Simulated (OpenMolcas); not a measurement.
# A workflow on CH6Si (SMILES C[SiH3])

Wanted: a series of 8 runs (UHF/def2-TZVP, CASSCF(2,2)/def2-TZVP, CASPT2(2,2)/def2-TZVP, CASPT2[IPEA 0](2,2)/def2-TZVP, SC-NEVPT2(2,2)/def2-TZVP, PC-NEVPT2(2,2)/def2-TZVP, MC-PDFT[tPBE](2,2)/def2-TZVP, MC-PDFT[ftPBE](2,2)/def2-TZVP) of CH6Si. 

The results are computed with OpenMolcas 26.06.

**What is known from experiment.**

Methylsilane is a symmetric rotor whose threefold axis runs along the C–Si bond. A compilation of rotational spectroscopy gives the rotational constant B, perpendicular to that axis, as 10968.96 MHz [5]. The compiled C–Si bond length is 1.867 Å [4], and the compiled electric dipole moment of the gas-phase molecule is 0.735 D [1].

The gas-phase heat of formation from the elements is listed as −8.0 kcal/mol, a compiled experimental value [3]. For breaking one Si–H bond to give CH₃SiH₂ and H, a reference work lists an enthalpy of 374.9 kJ/mol at 298 K [6]; this is an older value, and later work puts it higher. Zero-point energy, only partly offset by thermal terms, places this enthalpy roughly 20 kJ/mol below the static bond energy.

Fragmentation on ionization was studied in the gas phase by electron impact with the retarding potential difference method. The compiled appearance energies are 11.45 ± 0.05 eV for CH₄Si⁺, formed with loss of H₂, 11.80 ± 0.05 eV for CH₅Si⁺, formed with loss of H, and 14.05 ± 0.05 eV for CH₃Si⁺, formed with loss of H₂ and H [2]. Among these three channels, loss of H₂ thus opens first, 0.35 eV below loss of a hydrogen atom. These energies are onsets of ion formation, not adiabatic reaction energies.

Sources

[1] a printed reference work, on gas-phase electric dipole moments of small molecules
[2] a printed reference work, on ionization and appearance potentials of silicon compounds
[3] a printed reference work, on calculated and experimental heats of formation of molecules
[4] a printed reference work, on pi bonding and geometry of small molecules
[5] a printed reference work, on rotational energy levels of symmetric rotor molecules
[6] a printed reference work, on bond dissociation energies of polyatomic molecules

The runs below aren't set against these values.

## 1. The molecule

The species is CH6Si (8 atoms), meant as a singlet with charge 0. As SMILES, `C[SiH3]`. The C1–Si2 distance was set to 3.367 Å, away from the relaxed value. At this shape a bond of the SMILES string is far longer than usual.

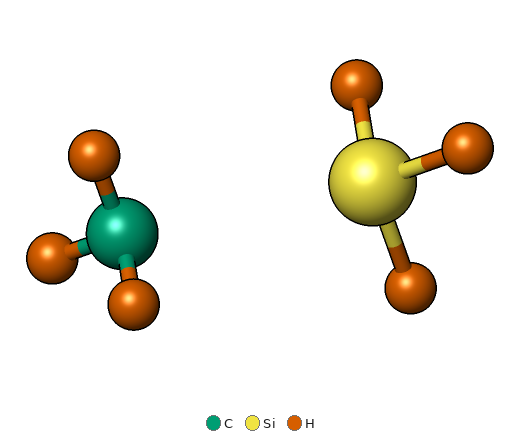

The structure, seen from a chosen angle (carbon teal, silicon yellow, hydrogen orange).

## 2. A single-point energy at UHF/def2-TZVP (run 1)

step1.input

```
&GATEWAY
BasLib=$CurrDir
Coord
8
angstrom
C       -0.456629       0.603163      -2.365704
Si       0.162420      -0.214550       0.841500
H       -1.515599       0.475933      -2.600984
H        0.120341      -0.027997      -3.045204
H       -0.188529       1.644143      -2.559264
H       -0.624960       0.646220       1.765390
H        1.605560      -0.040010       1.159870
H       -0.203110      -1.633210       1.102780
Basis=def2-TZVP
Group=NoSym
&SEWARD
&SCF
UHF
Scramble=0.25
PrOrbitals=1 2
```

The basis set def2-TZVP is read from a file made from the Basis Set Exchange's data (not shown).

Command:

```
export MOLCAS_MEM=1860
pymolcas step1.input > step1.log
```

Standard output:

```text
--- Start Module: gateway ---
[...]
--- Stop Module: gateway /rc=_RC_ALL_IS_WELL_ ---
--- Start Module: seward ---
[...]
      Basis functions          104
--- Stop Module: seward /rc=_RC_ALL_IS_WELL_ ---
[...]
--- Start Module: scf ---
[...]
       Convergence after  17 Iterations
[...]
::    Total SCF energy                               -330.2046674257
[...]
      Total spin, S                                     0.5669369005
[...]
      Total electronic charge=   26.000000
      Total            charge=   -0.000000
[...]
      Dipole Moment (debye):
      Origin of the operator (angstrom)=   -0.0380    0.0502   -0.1968
                   X= -1.5532E-01               Y=  2.0516E-01               Z= -8.0467E-01           Total=  8.4481E-01
      Quadrupole Moment (debye*angstrom):
[...]
--- Stop Module: scf /rc=_RC_ALL_IS_WELL_ ---
[...]
```

Run time: 13 s. Hardware: 1 thread of Arm Neoverse V1, shared host; peak memory 0.59 GiB.

## 3. The energy at CASSCF(2,2)/def2-TZVP (run 2)

step2.inp

```
>>> EXPORT MOLCAS_PRINT=2
&GATEWAY
BasLib
$CurrDir
Coord
8
angstrom
C       -0.456629       0.603163      -2.365704
Si       0.162420      -0.214550       0.841500
H       -1.515599       0.475933      -2.600984
H        0.120341      -0.027997      -3.045204
H       -0.188529       1.644143      -2.559264
H       -0.624960       0.646220       1.765390
H        1.605560      -0.040010       1.159870
H       -0.203110      -1.633210       1.102780
Basis
def2-TZVP
Group
NoSym
&SEWARD
&RASSCF
FileOrb
$CurrDir/step1.UnaOrb
Spin
1
Nactel
2 0 0
Inactive
12
Ras2
2
OrbListing
Nothing
```

The basis set def2-TZVP is read from a file made from the Basis Set Exchange's data (not shown).

Command:

```
export MOLCAS_MEM=1860
pymolcas step2.inp > step2.log
```

Standard output:

```text
--- Start Module: gateway ---
[...]
--- Stop Module: gateway /rc=_RC_ALL_IS_WELL_ ---
--- Start Module: seward ---
[...]
      Basis functions          104
--- Stop Module: seward /rc=_RC_ALL_IS_WELL_ ---
[...]
--- Start Module: rasscf ---
[...]
      Number of active orbitals                  2
[...]
      Spin quantum number                      0.0
[...]
      Active orbitals                            2
[...]
      Number of CSFs                             3
[...]
      Number of root(s) required                 1
[...]
      Convergence after  9 iterations
[...]
      printout of CI-coefficients larger than  0.05 for root  1
      energy=    -330.214682
      conf/sym  11     Coeff  Weight
             1  20  -0.89963 0.80933
             3  02   0.43666 0.19067
      Natural orbitals and occupation numbers for root  1
      sym 1:   1.618663   0.381337
      ************************************************************************************************************************
      *                                                    Final results                                                     *
[...]
::    RASSCF root number  1 Total energy:   -330.21468195
[...]
      Total electronic charge=   26.000000
      Total            charge=   -0.000000
[...]
      Dipole Moment (debye):
      Origin of the operator (angstrom)=   -0.0380    0.0502   -0.1968
                   X= -8.4953E-02               Y=  1.1221E-01               Z= -4.4013E-01           Total=  4.6209E-01
      Quadrupole Moment (debye*angstrom):
[...]
--- Stop Module: rasscf /rc=_RC_ALL_IS_WELL_ ---
[...]
```

Run time: 11 s. Hardware: 1 thread of Arm Neoverse V1, shared host; peak memory 0.59 GiB.

## 4. A single-point energy at CASPT2(2,2)/def2-TZVP (run 3)

step3.input

```
&gateway
 baslib
 $CurrDir
 coord
 8
 angstrom
 C       -0.456629       0.603163      -2.365704
 Si       0.162420      -0.214550       0.841500
 H       -1.515599       0.475933      -2.600984
 H        0.120341      -0.027997      -3.045204
 H       -0.188529       1.644143      -2.559264
 H       -0.624960       0.646220       1.765390
 H        1.605560      -0.040010       1.159870
 H       -0.203110      -1.633210       1.102780
 basis
 def2-TZVP
 group
 NoSym

&seward

&rasscf
 fileorb
 $CurrDir/step2.RasOrb
 spin
 1
 nactel
 2 0 0
 inactive
 12
 ras2
 2
 orblisting
 Nothing

&caspt2
 ipea
 0.25
 imaginary
 0.1
 frozen
 6
```

The basis set def2-TZVP is read from a file made from the Basis Set Exchange's data (not shown).

Command:

```
export MOLCAS_MEM=1860
pymolcas step3.input > step3.log
```

Standard output:

```text
--- Start Module: gateway ---
[...]
--- Stop Module: gateway /rc=_RC_ALL_IS_WELL_ ---
[...]
      Basis functions          104
[...]
--- Start Module: rasscf ---
[...]
      Number of active orbitals                  2
[...]
      Spin quantum number                      0.0
[...]
      Active orbitals                            2
[...]
      Number of CSFs                             3
[...]
      Number of root(s) required                 1
[...]
      Convergence after  4 iterations
[...]
      printout of CI-coefficients larger than  0.05 for root  1
      energy=    -330.214682
      conf/sym  11     Coeff  Weight
             1  20  -0.89963 0.80933
             3  02   0.43665 0.19067
      Natural orbitals and occupation numbers for root  1
      sym 1:   1.618665   0.381335
      ************************************************************************************************************************
      *                                                    Final results                                                     *
[...]
::    RASSCF root number  1 Total energy:   -330.21468195
[...]
      Total electronic charge=   26.000000
      Total            charge=   -0.000000
[...]
      Dipole Moment (debye):
      Origin of the operator (angstrom)=   -0.0380    0.0502   -0.1968
                   X= -8.4936E-02               Y=  1.1219E-01               Z= -4.4004E-01           Total=  4.6199E-01
      Quadrupole Moment (debye*angstrom):
[...]
--- Stop Module: rasscf /rc=_RC_ALL_IS_WELL_ ---
[...]
--- Start Module: caspt2 ---
[...]
 ###    WARNING: User changed nr of frozen orbitals.                         ###
 ###############################################################################
[...]
      E2 (Variational):          -0.2693086574
      Total energy:            -330.4839906053
[...]
      Reference weight:           0.90665
[...]
::    CASPT2 Root  1     Total energy:   -330.48399061
[...]
--- Stop Module: caspt2 /rc=_RC_ALL_IS_WELL_ ---
[...]
```

Wall time 10 s (1 thread of Arm Neoverse V1, shared host); peak memory 0.59 GiB.

Runs 4 to 7 aren't shown in full; the table further down has their settings and results.

## 5. The energy at MC-PDFT[ftPBE](2,2)/def2-TZVP (run 8)

step8.inp

```
&gateway
baslib = $CurrDir
coord
8
angstrom
C       -0.456629       0.603163      -2.365704
Si       0.162420      -0.214550       0.841500
H       -1.515599       0.475933      -2.600984
H        0.120341      -0.027997      -3.045204
H       -0.188529       1.644143      -2.559264
H       -0.624960       0.646220       1.765390
H        1.605560      -0.040010       1.159870
H       -0.203110      -1.633210       1.102780
basis = def2-TZVP
group = NoSym
&seward
&rasscf
fileorb = $CurrDir/step2.RasOrb
spin = 1
nactel = 2 0 0
inactive = 12
ras2 = 2
orblisting = Nothing
&mcpdft
ksdft = FT:PBE
```

The basis set def2-TZVP is read from a file made from the Basis Set Exchange's data (not shown).

Command:

```
export MOLCAS_MEM=1860
pymolcas step8.inp > step8.log
```

Standard output:

```text
--- Start Module: gateway ---
[...]
--- Stop Module: gateway /rc=_RC_ALL_IS_WELL_ ---
[...]
      Basis functions          104
[...]
--- Start Module: rasscf ---
[...]
      Number of active orbitals                  2
[...]
      Spin quantum number                      0.0
[...]
      Active orbitals                            2
[...]
      Number of CSFs                             3
[...]
      Number of root(s) required                 1
[...]
      Convergence after  4 iterations
[...]
      printout of CI-coefficients larger than  0.05 for root  1
      energy=    -330.214682
      conf/sym  11     Coeff  Weight
             1  20  -0.89963 0.80933
             3  02   0.43665 0.19067
      Natural orbitals and occupation numbers for root  1
      sym 1:   1.618665   0.381335
      ************************************************************************************************************************
      *                                                    Final results                                                     *
[...]
::    RASSCF root number  1 Total energy:   -330.21468195
[...]
      Total electronic charge=   26.000000
      Total            charge=   -0.000000
[...]
      Dipole Moment (debye):
      Origin of the operator (angstrom)=   -0.0380    0.0502   -0.1968
                   X= -8.4936E-02               Y=  1.1219E-01               Z= -4.4004E-01           Total=  4.6199E-01
      Quadrupole Moment (debye*angstrom):
[...]
--- Stop Module: rasscf /rc=_RC_ALL_IS_WELL_ ---
[...]
--- Start Module: mcpdft ---
[...]
 ###    WARNING: Deprecation warning: KSDF should be replaced                ###
 ###    with FUNC keyword                                                    ###
 ###############################################################################
[...]
::    MCPDFT root number  1 Total energy:   -330.93602825
--- Stop Module: mcpdft /rc=_RC_ALL_IS_WELL_ ---
[...]
```

Wall time 10 s (1 thread of Arm Neoverse V1, shared host); peak memory 0.59 GiB.

## 6. All runs side by side

| run | level | scramble | active rule | energy (Eh) | dipole moment (D) of the reference | wall time |
| --- | --- | --- | --- | --- | --- | --- |
| 1 | UHF/def2-TZVP | 0.25 | – | -330.204667 | 0.84 | 13 s |
| 2 | CASSCF(2,2)/def2-TZVP | – | uhf natural orbitals | -330.214682 | 0.46 | 11 s |
| 3 | CASPT2(2,2)/def2-TZVP | – | uhf natural orbitals | -330.483991 | 0.46 | 10 s |
| 4 | CASPT2[IPEA 0](2,2)/def2-TZVP | – | uhf natural orbitals | -330.487309 | 0.46 | 10 s |
| 5 | SC-NEVPT2(2,2)/def2-TZVP | – | uhf natural orbitals | -330.480929 | 0.46 | 9.9 s |
| 6 | PC-NEVPT2(2,2)/def2-TZVP | – | uhf natural orbitals | -330.481027 | 0.46 | 9.9 s |
| 7 | MC-PDFT[tPBE](2,2)/def2-TZVP | – | uhf natural orbitals | -330.844193 | 0.46 | 10 s |
| 8 | MC-PDFT[ftPBE](2,2)/def2-TZVP | – | uhf natural orbitals | -330.936028 | 0.46 | 10 s |

## 7. Summary of results

```
                                                            quantity          value
                  run 8, MC-PDFT[ftPBE](2,2)/def2-TZVP: total energy  -330.93603 Eh
run 8, MC-PDFT[ftPBE](2,2)/def2-TZVP: dipole moment (CASSCF density)         0.46 D
```

In words: Below the UHF energy at the same shape and in the same basis (def2-TZVP): CASSCF(2,2) -10.0 mEh; CASPT2(2,2) -279.3 mEh; CASPT2[IPEA 0](2,2) -282.6 mEh; SC-NEVPT2(2,2) -276.3 mEh; PC-NEVPT2(2,2) -276.4 mEh. Active-space methods hold only the correlation inside their space unless a perturbation or CI step follows. Spin contamination of the reference: run 1 ⟨S²⟩ = 0.89. Where it is this large, the reference is a mixture of spin states, and values that rest on it are in doubt. All runs together took 85 s, the longest 13 s.
